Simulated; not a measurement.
# CCSDTQ/STO-3G run of ClF (chlorine monofluoride)

Aim: the energy change on altering one bond length of ClF (chlorine monofluoride) at CCSDTQ/STO-3G, from 2 runs. 

The calculation is run with an electronic-structure code.

38 further runs of the same task are left out: 3 that didn't finish, 35 set aside as unsound or not needed.

**Experimental background.**

These values for the free ClF molecule come from reference works and suit a general check of a calculation better than a fine test.

The equilibrium Cl–F distance is given as $1.63$ Å [4], and a second compilation has $1.6281$ Å [5]. The two agree on rounding, and the equilibrium distance can be set directly beside a computed energy minimum.

For the bond dissociation energy, the compiled values are $61.0$ kcal/mol at 298 K [1], $60.5$ kcal/mol [2] and $60.3$ kcal/mol [3], a span of $0.7$ kcal/mol. A static bond energy computed without spin-orbit coupling lies above the 0 K dissociation energy by roughly 2 kcal/mol, about half of it zero-point energy and half the spin-orbit lowering of the free atoms, while the 298 K enthalpy is itself roughly 1 kcal/mol above the 0 K value.

The formation enthalpies agree less well. At 298 K one compilation gives $-13.5$ kcal/mol [10] and another $-50.3$ kJ/mol [11], or about $-12$ kcal/mol; an old value for 0 K is $-12.12 \pm 0.6$ kcal/mol [9]. The quantity hardly changes between these temperatures, so all three can be compared. Taken with the well-known enthalpies of the free atoms, the 298 K bond energy implies about $-13$ kcal/mol, which favours the more negative figure; the other two are doubtful.

The dipole moment is $0.88$ D [4] or $0.89$ D [6], which tests the magnitude of a computed dipole to about a hundredth of a debye.

The quadrupole coupling constant $eqQ$ of $^{35}$Cl is $-146.0$ MHz [8], and the same magnitude appears unsigned in another compilation [7]. A computed field gradient at chlorine must first be converted with a nuclear quadrupole moment, whose adopted value affects the comparison.

Sources

[1] a printed reference work, on bond dissociation energies of gaseous molecules
[2] a printed reference work, on bond properties of heteronuclear diatomic molecules
[3] a printed reference work, on bond lengths and energies of heteronuclear diatomics
[4] a printed reference work, on bond lengths and dipole moments of small molecules
[5] a printed reference work, on bond force constants and lengths of diatomic molecules
[6] a printed reference work, on preparation and properties of halogen fluorides
[7] a printed reference work, on nuclear quadrupole coupling in diatomic halides
[8] a printed reference work, on nuclear quadrupole coupling constants in molecules
[9] a printed reference work, on enthalpies of formation of small gas molecules
[10] a printed reference work, on thermodynamic properties of gaseous interhalogen compounds
[11] a printed reference work, on standard thermodynamic properties of inorganic substances

This is context; the session makes no direct comparison.

**1. The structure to begin with**

ClF has 2 atoms, charge 0, and is taken as a singlet. As SMILES, `FCl`. The shape is that of a PBE0-D4/def2-TZVP optimisation.

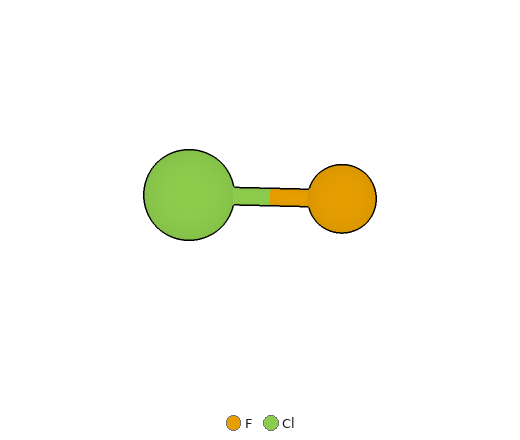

The structure, seen from a chosen angle (fluorine amber, chlorine green).

**2. The energy at CCSDTQ/STO-3G**

File run.yaml:

```yaml
crystal:
  periodic: [false, false, false]
  atoms:
    - {symbol: F, position_ang: [-0.000000, -0.000000, 0.031290]}
    - {symbol: Cl, position_ang: [0.000000, 0.000000, 1.650960]}
basis:
  gaussian: {orbitals: STO-3G}
scf: {omitted_lower_state_checks: [cluster_reference, increment]}
correlation: {method: ccsdtq, frozen_orbitals: {Cl: 5, F: 1}}
accuracy: high
```

Launch:

```bash
dft run run.yaml --threads 1 --pin off --max-ram 3480MiB --events-out events.jsonl --progress --plain --runs-dir runs
```

Log, cut to the lines that bear on the results:

```text
Warning: RAYON_NUM_THREADS=1 ignored (pool sized by the plan → 1); use --threads N
Functional definition: HF
  name "HF"
[...]
223 factors; integrals over basis functions are off by at most 3.2e-8 eV
[...]
mean field -15035.07947817 eV, -552.5289796798 hartree, gradient 1.5e-8 eV, S^2 0.000000; 0 other end points of the search recorded, 0 dependent functions left out
6 core orbitals not correlated: weight in the atoms' cores, before any rotation towards them, 1.000 or more for the frozen orbitals, at most 0.000 for the correlated occupied ones
reference -15035.07947817 eV, -552.5289796798 hartree; 7, 7 occupied and 1, 1 virtual orbitals, 223 factors
second order -0.82361613 eV of doubles, -0.00000000 eV of singles
cycle   1  -1.08450651 eV  change   -2.6e-1 eV  update   4.7e-2
[...]
cycle  19  -1.25055992 eV  change  -2.0e-10 eV  update  1.7e-10
Total energy: -15036.33003808 eV, -552.5749369090 hartree
Checks for a lower state left out: cluster_reference, increment
```

It took 1.6 s on 1 thread of Arm Neoverse V1, shared host.

**3. The distorted shape, same level**

File job.yaml:

```yaml
crystal:
  periodic: [false, false, false]
  atoms:
    - {symbol: F, position_ang: [-0.000000, -0.000000, -0.373640]}
    - {symbol: Cl, position_ang: [0.000000, 0.000000, 1.650960]}
basis:
  gaussian: {orbitals: STO-3G}
total_charge: 0
correlation: {method: ccsdtq, frozen_orbitals: {Cl: 5, F: 1}}
accuracy: high
scf: {omitted_lower_state_checks: [cluster_reference, increment]}
```

Launch:

```bash
dft run job.yaml --threads 1 --pin off --max-ram 3480MiB --events-out events.jsonl --progress --plain --runs-dir runs
```

Log, cut to the lines that bear on the results:

```text
Warning: RAYON_NUM_THREADS=1 ignored (pool sized by the plan → 1); use --threads N
[... 2 set-up lines as earlier in the session ...]
[...]
215 factors; integrals over basis functions are off by at most 3.4e-8 eV
[...]
mean field -15033.44230177 eV, -552.4688145568 hartree, gradient 2.0e-9 eV, S^2 0.000000; 3 other end points of the search recorded, 0 dependent functions left out; unrestricted orbitals would lower it
6 core orbitals not correlated: weight in the atoms' cores, before any rotation towards them, 1.000 or more for the frozen orbitals, at most 0.000 for the correlated occupied ones
reference -15033.44230177 eV, -552.4688145568 hartree; 7, 7 occupied and 1, 1 virtual orbitals, 215 factors
second order -1.66756984 eV of doubles, -0.00000000 eV of singles
cycle   1  -1.94806485 eV  change   -6.8e-1 eV  update   1.0e-1
[...]
cycle  22  -2.79207884 eV  change   -1.2e-9 eV  update  1.8e-10
WARN: these amplitudes may be one of several solutions (largest doubles amplitude 0.40, level shift 4.88 eV)
Total energy: -15036.23438061 eV, -552.5714215615 hartree
Checks for a lower state left out: cluster_reference, increment
```

Wall time 1.6 s (1 thread of Arm Neoverse V1, shared host).

**4. Results**

Level: CCSDTQ/STO-3G, 6 core orbitals frozen.

| quantity | value |
| --- | --- |
| first shape: total energy | -552.57494 Eh |
| first shape: correlation energy (6 core orbitals frozen) | -46.0 mEh |
| first shape: T1 diagnostic | 0.004 |
| distorted shape: total energy | -552.57142 Eh |
| distorted shape: correlation energy (6 core orbitals frozen) | -102.6 mEh |
| distorted shape: T1 diagnostic | 0.011 |
| energy change with the F1–Cl2 bond stretched from 1.620 to 2.025 Å | 0.096 eV |

What this shows: With the F1–Cl2 bond stretched from 1.620 to 2.025 Å the energy rises by 0.10 eV (9.2 kJ/mol). The first shape isn't relaxed at this level, so the change isn't measured from a minimum. The minimal basis adds a large error of its own. The restricted solution (distorted shape) is unstable to spin breaking: an unrestricted one lies lower.
